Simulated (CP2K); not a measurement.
# B3LYP/cc-pVTZ run of F2 (fluorine)

What is the vertical singlet–triplet gap of F2 (fluorine) at B3LYP/cc-pVTZ? 

The calculation is run with CP2K 2026.2.

3 further runs of the same task are left out: 3 that didn't finish.

**What is known from experiment.**

The values below, for gaseous F₂ in its electronic ground state, are compiled in reference works and serve as a guide rather than as fine tests. The bond dissociation energy is given as 37.8 kcal/mol at 298 K [1], 156 kJ/mol [3] and 1.66 eV [2]. The last exceeds the usual zero-kelvin value of 1.60 eV by about the zero-point energy. A static calculation without spin–orbit coupling gives a well deeper than the zero-kelvin dissociation energy by about 0.09 eV: some 0.06 eV is zero-point energy, and 0.03 eV comes from the spin–orbit lowering of the two separated atoms. The dissociation enthalpy at 298 K lies about 0.04 eV above the zero-kelvin value.

The equilibrium bond length is 1.4119 Å from Raman spectroscopy [4], also listed as 1.41 Å [2]. An old value of 1.435 Å [5] is too long. The rotational constant, 0.89 cm⁻¹ [9], agrees with the shorter distance; the longer one would give about 0.86 cm⁻¹.

For the stretching vibration, the harmonic constant is 916.6 cm⁻¹ [2], and this is the number to set beside a harmonic calculation. An older value of 892 cm⁻¹ [8] lies near the observed fundamental, which anharmonicity places some 20 cm⁻¹ below the harmonic constant.

The first ionisation energy is 15.686 eV [2] or, rounded, 15.7 eV [6]; an old value of 15.83 eV [7] is high against the usual 15.7 eV. The electron affinity is 2.96 eV [10], an older value slightly below the usual 3.0–3.1 eV. It is to be compared with a calculation in which the anion is relaxed to its own, much longer bond length. The polarizability volume is 1.3 Å³ [11], a rounded older value.

Sources

[1] a printed reference work, on bond dissociation energies of gaseous molecules
[2] a printed reference work, on atomic polarizabilities and spectroscopic constants of diatomic molecules
[3] a printed reference work, on preparation and properties of halogen fluorides
[4] a printed reference work, on bond lengths and angles of gas-phase inorganic molecules
[5] a printed reference work, on semiempirical orbital calculations compared with observed diatomic molecules
[6] a printed reference work, on Hartree-Fock wave functions of diatomic molecules
[7] a printed reference work, on ionisation energies of atoms and small molecules
[8] a printed reference work, on real-space finite-difference calculations of diatomic molecules
[9] a printed reference work, on rotational energy levels and spectroscopy of linear molecules
[10] a printed reference work, on molecular dipole moments, polarizabilities and electron affinities
[11] a printed reference work, on intermolecular forces, dipole moments and molecular polarizabilities

This is context; the session makes no direct comparison.

## Step 1: The system as given

F2: 2 atoms, total charge 0, spin state singlet. As SMILES, `FF`. The coordinates come from a PBE0-D4/def2-TZVP relaxation.

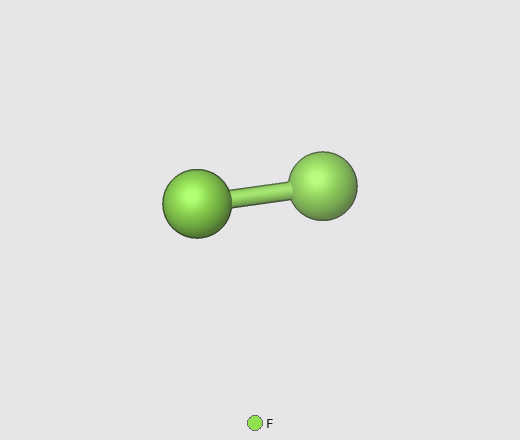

The structure, seen from a chosen angle (fluorine green).

## Step 2: A single-point energy at B3LYP/cc-pVTZ

File qs.inp:

```
&FORCE_EVAL
   METHOD QS
   &DFT
      BASIS_SET_FILE_NAME ./cc_pvtz.basis
      POTENTIAL_FILE_NAME POTENTIAL
      ! Quickstep
      &QS
         METHOD GAPW
         EPS_DEFAULT 1.0E-10
      &END QS
      ! real-space grids
      &MGRID
         CUTOFF 280
         REL_CUTOFF 50
         NGRIDS 4
      &END MGRID
      &POISSON
         PERIODIC NONE
         POISSON_SOLVER MULTIPOLE
      &END POISSON
      &SCF
         SCF_GUESS ATOMIC
         EPS_SCF 1.0E-06
         MAX_SCF 30
         &OT
            MINIMIZER DIIS
            PRECONDITIONER FULL_SINGLE_INVERSE
         &END OT
         &OUTER_SCF
            EPS_SCF 1.0E-06
            MAX_SCF 8
         &END OUTER_SCF
      &END SCF
      ! functional
      &XC
         &XC_FUNCTIONAL
            &HYB_GGA_XC_B3LYP
            &END HYB_GGA_XC_B3LYP
         &END XC_FUNCTIONAL
         &HF
            FRACTION 0.2
            &SCREENING
               EPS_SCHWARZ 1.0E-10
            &END SCREENING
            &MEMORY
               MAX_MEMORY 1050
            &END MEMORY
         &END HF
      &END XC
      &PRINT
         &MOMENTS
            PERIODIC F
            REFERENCE COM
            MAX_MOMENT 1
         &END MOMENTS
         &MO_CUBES
            NLUMO 5
            NHOMO -1
            WRITE_CUBE F
         &END MO_CUBES
         &LOWDIN ON
         &END LOWDIN
         &HIRSHFELD OFF
         &END HIRSHFELD
      &END PRINT
   &END DFT
   ! atoms, cell and kinds
   &SUBSYS
      &CELL
         ABC 8.2 7.4 7.6
         PERIODIC NONE
      &END CELL
      &COORD
         F      3.516100     3.912400     3.505000
         F      4.683900     3.487600     4.095000
      &END COORD
      &KIND F
         BASIS_SET cc-pVTZ
         POTENTIAL ALL
         LEBEDEV_GRID 194
         RADIAL_GRID 100
      &END KIND
   &END SUBSYS
&END FORCE_EVAL

&GLOBAL
   PROJECT qs
   RUN_TYPE ENERGY
   PRINT_LEVEL MEDIUM
&END GLOBAL
```

On the command line:

```
$ OMP_NUM_THREADS=1 cp2k.psmp -i qs.inp -o qs.out
```

What it wrote, cut to the lines that bear on the results:

```text
CP2K| version string:                                       CP2K version 2026.2
[...]
 GLOBAL| Method name                                                        CP2K
[...]
 GLOBAL| Run type                                                         ENERGY
[...]
 DFT| Spin restricted Kohn-Sham (RKS) calculation                            RKS
 DFT| Multiplicity                                                             1
[...]
 DFT| Charge                                                                   0
[...]
 FUNCTIONAL| HYB_GGA_XC_B3LYP:
[...]
 QS| Method:                                                                GAPW
[...]
 QS| Density cutoff [a.u.]:                                                140.0
[...]
 QS| Relative density cutoff [a.u.]:                                        25.0
[...]
                             - Atoms:                                          2
[...]
                             - Spherical basis functions:                     60
[...]
 Number of electrons:                                                         18
[...]
     1 OT DIIS     0.80E-01    3.2     0.78266652      -198.0394840355 -1.98E+02
[...]
     4 OT DIIS     0.80E-01    0.6     0.00000085      -199.5860926000 -5.94E-11
  *** SCF run converged in     4 steps ***
[...]
  Overlap energy of the core charge distribution:               0.00000000000000
  Self energy of the core charge distribution:               -209.12677936959636
  Core Hamiltonian energy:                                     -9.54287144116329
  Hartree energy:                                              28.46249604341105
  Exchange-correlation energy:                                 -7.18189915818803
  Hartree-Fock Exchange energy:                                -3.98727717913084
[...]
                     Mulliken Population Analysis
 #  Atom  Element  Kind  Atomic population                           Net charge
       1     F        1          9.000000                              0.000000
       2     F        1          9.000000                             -0.000000
 # Total charge                             18.000000                  0.000000
[...]
  Dipole moment [Debye]
    X=  0.2510073E-06 Y= -0.7558379E-06 Z=  0.1546999E-05  Total=      0.0000017
[...]
 HOMO - LUMO gap [eV] :    7.591355
 ENERGY| Total FORCE_EVAL ( QS ) energy [hartree]           -199.586092599982948
[...]
```

Run time: 91 s. Hardware: 1 thread of Arm Neoverse V1, shared host; peak memory 0.37 GiB.

## Step 3: The triplet, same level

File gas.inp:

```
&GLOBAL
    PROJECT gas
    RUN_TYPE ENERGY
    PRINT_LEVEL MEDIUM
&END
&FORCE_EVAL
    METHOD QUICKSTEP
    &DFT
        BASIS_SET_FILE_NAME ./cc_pvtz.basis
        POTENTIAL_FILE_NAME POTENTIAL
        MULTIPLICITY 3
        SPIN_POLARIZED T
        &QS
            METHOD GAPW
            EPS_DEFAULT 1.0E-10
        &END
        &MGRID
            CUTOFF 280
            REL_CUTOFF 50
            NGRIDS 4
        &END
        &POISSON
            PERIODIC NONE
            POISSON_SOLVER MULTIPOLE
        &END
        &SCF
            SCF_GUESS ATOMIC
            EPS_SCF 1.0E-06
            MAX_SCF 30
            &OT
                MINIMIZER CG
                PRECONDITIONER FULL_ALL
            &END
            &OUTER_SCF
                EPS_SCF 1.0E-06
                MAX_SCF 5
            &END
        &END
        &XC
            &XC_FUNCTIONAL
                &HYB_GGA_XC_B3LYP
                &END
            &END
            &HF
                FRACTION 0.2
                &SCREENING
                    EPS_SCHWARZ 1.0E-10
                &END
                &MEMORY
                    MAX_MEMORY 1050
                &END
            &END
        &END
        &PRINT
            &MOMENTS
                PERIODIC F
                REFERENCE COM
                MAX_MOMENT 1
            &END
            &MO_CUBES
                NLUMO 5
                NHOMO -1
                WRITE_CUBE F
            &END
            &LOWDIN ON
            &END
            &HIRSHFELD OFF
            &END
        &END
    &END
    &SUBSYS
        &CELL
            ABC 8.2 7.4 7.6
            PERIODIC NONE
        &END
        &COORD
            F     -0.583900     0.212400    -0.295000
            F      0.583900    -0.212400     0.295000
        &END
        &TOPOLOGY
            &CENTER_COORDINATES
            &END
        &END
        &KIND F
            BASIS_SET cc-pVTZ
            POTENTIAL ALL
            LEBEDEV_GRID 194
            RADIAL_GRID 100
        &END
    &END
&END
```

On the command line:

```
$ OMP_NUM_THREADS=1 cp2k.psmp gas.inp > gas.out
```

What it wrote, cut to the lines that bear on the results:

```text
CP2K| version string:                                       CP2K version 2026.2
[...]
 GLOBAL| Method name                                                        CP2K
[...]
 GLOBAL| Run type                                                         ENERGY
[...]
 DFT| Spin unrestricted (spin-polarized) Kohn-Sham calculation               UKS
 DFT| Multiplicity                                                             3
[...]
 DFT| Charge                                                                   0
[...]
 FUNCTIONAL| HYB_GGA_XC_B3LYP:
[...]
 QS| Method:                                                                GAPW
[...]
 QS| Density cutoff [a.u.]:                                                140.0
[...]
 QS| Relative density cutoff [a.u.]:                                        25.0
[...]
                             - Atoms:                                          2
[...]
                             - Spherical basis functions:                     60
[...]
 Number of electrons:                                                         10
[...]
     1 OT CG       0.15E+00    3.6     0.15383071      -194.2156228506 -1.94E+02
[...]
     9 OT CG       0.20E+00    1.0     0.00000077      -199.4580708531 -1.49E-10
  *** SCF run converged in     9 steps ***
[...]
  Overlap energy of the core charge distribution:               0.00000000000000
  Self energy of the core charge distribution:               -209.12677936959636
  Core Hamiltonian energy:                                     -9.09014780734477
  Hartree energy:                                              28.22706058220550
  Exchange-correlation energy:                                 -7.21774531385073
  Hartree-Fock Exchange energy:                                -4.00018124249187
[...]
                     Mulliken Population Analysis
 #  Atom  Element  Kind  Atomic population (alpha,beta) Net charge  Spin moment
       1     F        1         5.000000     3.999995     0.000006     1.000005
       2     F        1         5.000000     4.000005    -0.000006     0.999995
 # Total charge and spin       10.000000     8.000000    -0.000000     2.000000
[...]
  Dipole moment [Debye]
    X= -0.2116028E-04 Y=  0.8287001E-05 Z= -0.1286938E-04  Total=      0.0000261
[...]
 HOMO - LUMO gap [eV] :    3.411205
 ENERGY| Total FORCE_EVAL ( QS ) energy [hartree]           -199.458070853068932
[...]
```

Run time: 68 s. Hardware: 1 thread of Arm Neoverse V1, shared host; peak memory 0.43 GiB.

## Step 4: Summary of results

At B3LYP/cc-pVTZ:

```
                                        quantity          value
                           singlet: total energy  -199.58609 Eh
                          singlet: dipole moment         0.00 D
                            singlet: HOMO energy      -11.12 eV
                            singlet: LUMO energy       -3.53 eV
                          singlet: HOMO–LUMO gap        7.59 eV
                           triplet: total energy  -199.45807 Eh
                          triplet: dipole moment         0.00 D
     triplet: HOMO energy (highest over α and β)       -7.42 eV
      triplet: LUMO energy (lowest over α and β)       -6.85 eV
                                   triplet: ⟨S²⟩          2.007
vertical energy of the triplet above the singlet       3.484 eV
```

What this shows: At this shape the triplet lies 3.48 eV (80 kcal/mol) above the singlet.
